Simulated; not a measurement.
# One shape, several levels: triplet SiCl2

We compute a comparison of 6 runs (UBHLYP/STO-3G, UBLYP/STO-3G, UPBE0/STO-3G, USVWN5/STO-3G, UCCSDT(Q)/STO-3G, UCCSDT/STO-3G) of triplet SiCl2. 

Program for the calculation: unnamed code.

39 further runs of the same task are left out: 5 that didn't finish, 34 set aside as unsound or not needed.

**What is known from experiment.**

Dichlorosilylene is a bent triatomic molecule with a singlet ground state, ¹A₁. The properties below are for the gas and are quoted from reference works.

Spectroscopy gives a ground-state Si–Cl bond length r₀ of 2.068 Å and a Cl–Si–Cl angle of 101.5° [4]. The r₀ length includes zero-point motion and should exceed the equilibrium length of a static calculation by a few thousandths of an ångström. The symmetric stretch ν₁ lies at 521.6 cm⁻¹ and the bend ν₂ at 200.6 cm⁻¹ [4].

The origin T₀₀ of the transition from the ground state to the excited ¹B₁ state is at 30013.5 cm⁻¹ [4], about 3.7 eV. In the excited state the bond shortens to 2.032 Å and the angle opens to 123.4° [4]. Because the angle changes by 21.9°, a vertical excitation energy calculated at the ground-state geometry lies above T₀₀; the closer counterpart is the energy difference between the two relaxed states, corrected for their zero-point energies. Laser-induced fluorescence detects the molecule in silicon chloride or chlorine plasmas with excitation at 320 nm [5]. That photon energy is about 0.15 eV above the origin, so the wavelength does not mark the origin itself.

For the standard enthalpy of formation of the gas, one compilation lists −171 ± 3 kJ/mol from mass spectrometry, −167 kJ/mol from tensimetric work and −163 ± 2 kJ/mol from flow, static and equilibrium measurements [1]. Other compiled values are −169 ± 3 kJ/mol at 298 K [3] and −165.64 kJ/mol [2]. These values span 8 kJ/mol, and the stated error ranges of the two extremes do not overlap. They can expose a gross error in a calculated enthalpy but are not a fine test.

Sources

[1] a printed reference work, on structures and heats of formation of silylenes
[2] a printed reference work, on thermochemical and exergy tables of inorganic chemicals
[3] a printed reference work, on enthalpies of formation of free radicals
[4] a printed reference work, on spectroscopy of triatomic heavy carbene analogs
[5] a printed reference work, on laser-induced fluorescence detection of plasma species

The runs below aren't set against these values.

## 1. The molecule

The species is SiCl2 (3 atoms), meant as a triplet with charge 0. As SMILES of the parent species, `Cl[Si]Cl`. The shape is that of a PBE0-D4/def2-TZVP optimisation. That shape belongs to the parent species and isn't relaxed for this state.

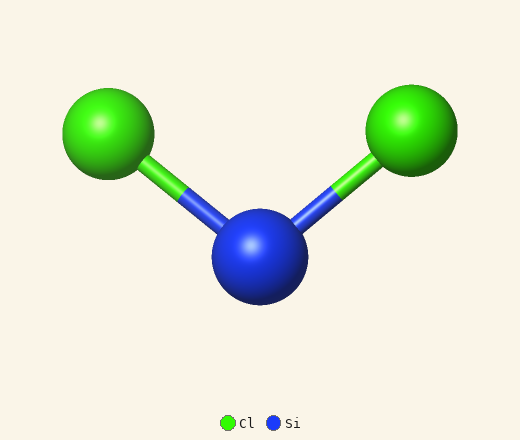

Viewed from a chosen angle; chlorine green, silicon blue.

## 2. A single-point energy at UBHLYP/STO-3G (run 1)

The input, in.yaml:

```yaml
basis:
  gaussian: {orbitals: STO-3G}
crystal:
  periodic: [false, false, false]
  atoms:
    - {symbol: Cl, position_ang: [0.293800, 1.603800, 0.338000]}
    - {symbol: Si, position_ang: [-0.770100, -0.010400, -0.422000]}
    - {symbol: Cl, position_ang: [0.476300, -1.593400, 0.084000]}
magnetization: {spin_polarized: true, initial_magnetization: 2}
hamiltonian: {xc: {name: BHLYP}}
accuracy: high
```

Run with:

```bash
$ dft run in.yaml --threads 1 --pin off --max-ram 2610MiB --events-out events.jsonl --progress --plain --runs-dir runs
```

Standard output:

```text
Warning: RAYON_NUM_THREADS=1 ignored (pool sized by the plan → 1); use --threads N
Functional definition: BHLYP
  name "BHLYP"
  parameter a = 0.5
  exchange = (1 - a)*b88_x + a*exact_x
  correlation = lyp_c
481 factors; integrals over basis functions are off by at most 1.5e-8 eV
mean field evaluation 1: about -32557.5230 eV, gradient 1.1e1 eV
mean field evaluation 2: about -32558.4935 eV, gradient 7.2e0 eV
mean field evaluation 4: about -32559.0155 eV, gradient 1.0e-1 eV
mean field evaluation 8: about -32559.0416 eV, gradient 1.3e-3 eV
mean field evaluation 16: about -32559.0416 eV, gradient 7.3e-8 eV
mean field -32559.04160388 eV, -1196.5227096317 hartree, gradient 1.9e-8 eV, S^2 2.001822; 0 other end points of the search recorded, 0 dependent functions left out
reference -32559.04162223 eV, -1196.5227103060 hartree; 25, 23 occupied and 2, 4 virtual orbitals, 481 factors
Total energy: -32559.04162223 eV, -1196.5227103060 hartree
```

Run time: 2.4 s. Hardware: 1 thread of Arm Neoverse V1, shared host; peak memory 0.14 GiB.

## 3. The energy at UBLYP/STO-3G (run 2)

The input, input.yaml:

```yaml
crystal:
  periodic: [false, false, false]
  atoms:
    - {symbol: Cl, position_ang: [0.293800, 1.603800, 0.338000]}
    - {symbol: Si, position_ang: [-0.770100, -0.010400, -0.422000]}
    - {symbol: Cl, position_ang: [0.476300, -1.593400, 0.084000]}
basis:
  gaussian:
    orbitals: STO-3G
magnetization:
  spin_polarized: true
  initial_magnetization: 2
hamiltonian:
  xc: {name: BLYP}
accuracy: high
```

Run with:

```bash
$ dft run input.yaml --threads 1 --pin off --max-ram 2610MiB --events-out events.jsonl --progress --plain --runs-dir runs
```

Standard output:

```text
Warning: RAYON_NUM_THREADS=1 ignored (pool sized by the plan → 1); use --threads N
Functional definition: BLYP
  name "BLYP"
  parameter beta = 0.0042
  parameter a = 0.04918
  parameter b = 0.132
  parameter c = 0.2533
  parameter d = 0.349
  exchange = b88_x(beta = beta)
  correlation = lyp_c(a = a, b = b, c = c, d = d)
481 factors; integrals over basis functions are off by at most 1.5e-8 eV
mean field evaluation 1: about -32551.8726 eV, gradient 1.3e1 eV
mean field evaluation 2: about -32542.6683 eV, gradient 3.1e1 eV
mean field evaluation 4: about -32553.8437 eV, gradient 7.7e-1 eV
mean field evaluation 8: about -32553.8458 eV, gradient 9.8e-3 eV
mean field evaluation 16: about -32553.8458 eV, gradient 1.1e-7 eV
mean field -32553.84576478 eV, -1196.3317660666 hartree, gradient 8.8e-9 eV, S^2 2.000963; 0 other end points of the search recorded, 0 dependent functions left out
reference -32553.84580143 eV, -1196.3317674132 hartree; 25, 23 occupied and 2, 4 virtual orbitals, 481 factors
Total energy: -32553.84580143 eV, -1196.3317674132 hartree
```

It took 2.2 s on 1 thread of Arm Neoverse V1, shared host; peak memory 0.13 GiB.

Runs 3 to 4 aren't shown in full; the table further down has their settings and results.

## 4. A single-point energy at UCCSDT(Q)/STO-3G (run 5)

The input, in.yaml:

```yaml
crystal:
  periodic: [false, false, false]
  atoms:
    - {symbol: Cl, position_ang: [0.293800, 1.603800, 0.338000]}
    - {symbol: Si, position_ang: [-0.770100, -0.010400, -0.422000]}
    - {symbol: Cl, position_ang: [0.476300, -1.593400, 0.084000]}
basis:
  gaussian: {orbitals: STO-3G}
magnetization: {spin_polarized: true, initial_magnetization: 2}
correlation: {method: ccsdt_q, frozen_orbitals: {Cl: 5, Si: 5}}
scf: {omitted_lower_state_checks: [cluster_reference, increment]}
accuracy: high
```

Run with:

```bash
$ dft run in.yaml --threads 1 --pin off --max-ram 2610MiB --events-out events.jsonl --progress --plain --runs-dir runs
```

Standard output:

```text
Warning: RAYON_NUM_THREADS=1 ignored (pool sized by the plan → 1); use --threads N
[... 11 lines left out ...]
15 core orbitals not correlated: weight in the atoms' cores, before any rotation towards them, 1.000 or more for the frozen orbitals, at most 0.000 for the correlated occupied ones
[... 27 lines left out ...]
Total energy: -32512.19359789 eV, -1194.8010771662 hartree
Checks for a lower state left out: cluster_reference, increment
```

Run time: 0.97 s. Hardware: 1 thread of Arm Neoverse V1, shared host; peak memory 0.095 GiB.

## 5. The energy at UCCSDT/STO-3G (run 6)

The input, molecule.yaml:

```yaml
crystal:
  periodic: [false, false, false]
  atoms:
    - {symbol: Cl, position_ang: [0.293800, 1.603800, 0.338000]}
    - {symbol: Si, position_ang: [-0.770100, -0.010400, -0.422000]}
    - {symbol: Cl, position_ang: [0.476300, -1.593400, 0.084000]}
basis:
  gaussian:
    orbitals: STO-3G
total_charge: 0
magnetization:
  spin_polarized: true
  initial_magnetization: 2
correlation:
  method: ccsdt
  frozen_orbitals: {Cl: 5, Si: 5}
accuracy: high
scf:
  omitted_lower_state_checks: [cluster_reference, increment]
```

Run with:

```bash
$ dft run molecule.yaml --threads 1 --pin off --max-ram 2610MiB --events-out events.jsonl --progress --plain --runs-dir runs
```

Standard output:

```text
Warning: RAYON_NUM_THREADS=1 ignored (pool sized by the plan → 1); use --threads N
[... 11 lines left out ...]
15 core orbitals not correlated: weight in the atoms' cores, before any rotation towards them, 1.000 or more for the frozen orbitals, at most 0.000 for the correlated occupied ones
[... 26 lines left out ...]
Total energy: -32512.19390676 eV, -1194.8010885168 hartree
Checks for a lower state left out: cluster_reference, increment
```

Run time: 0.66 s. Hardware: 1 thread of Arm Neoverse V1, shared host.

## 6. All runs side by side

| run | level | frozen core orbitals | energy (Eh) | ⟨S²⟩ | wall time |
| --- | --- | --- | --- | --- | --- |
| 1 | UBHLYP/STO-3G | – | -1196.522710 | 2.002 | 2.4 s |
| 2 | UBLYP/STO-3G | – | -1196.331767 | 2.001 | 2.2 s |
| 3 | UPBE0/STO-3G | – | -1196.096127 | 2.002 | 2.1 s |
| 4 | USVWN5/STO-3G | – | -1192.238305 | 2.001 | 1.3 s |
| 5 | UCCSDT(Q)/STO-3G | 15 | -1194.801077 | 2.002 | 0.97 s |
| 6 | UCCSDT/STO-3G | 15 | -1194.801089 | 2.002 | 0.66 s |

## 7. What came out

```
                                           quantity           value
                                run 6: total energy  -1194.80109 Eh
run 6: correlation energy (15 core orbitals frozen)       -34.6 mEh
           run 6: ⟨S²⟩ of the reference determinant           2.002
                               run 6: T1 diagnostic           0.011
```

What this shows: Totals of different functionals can't be ranked against each other. In runs 1, 2, 3, 4, 5, 6 the basis is minimal, so the values are rough. All runs together took 9.7 s, the longest 2.4 s.
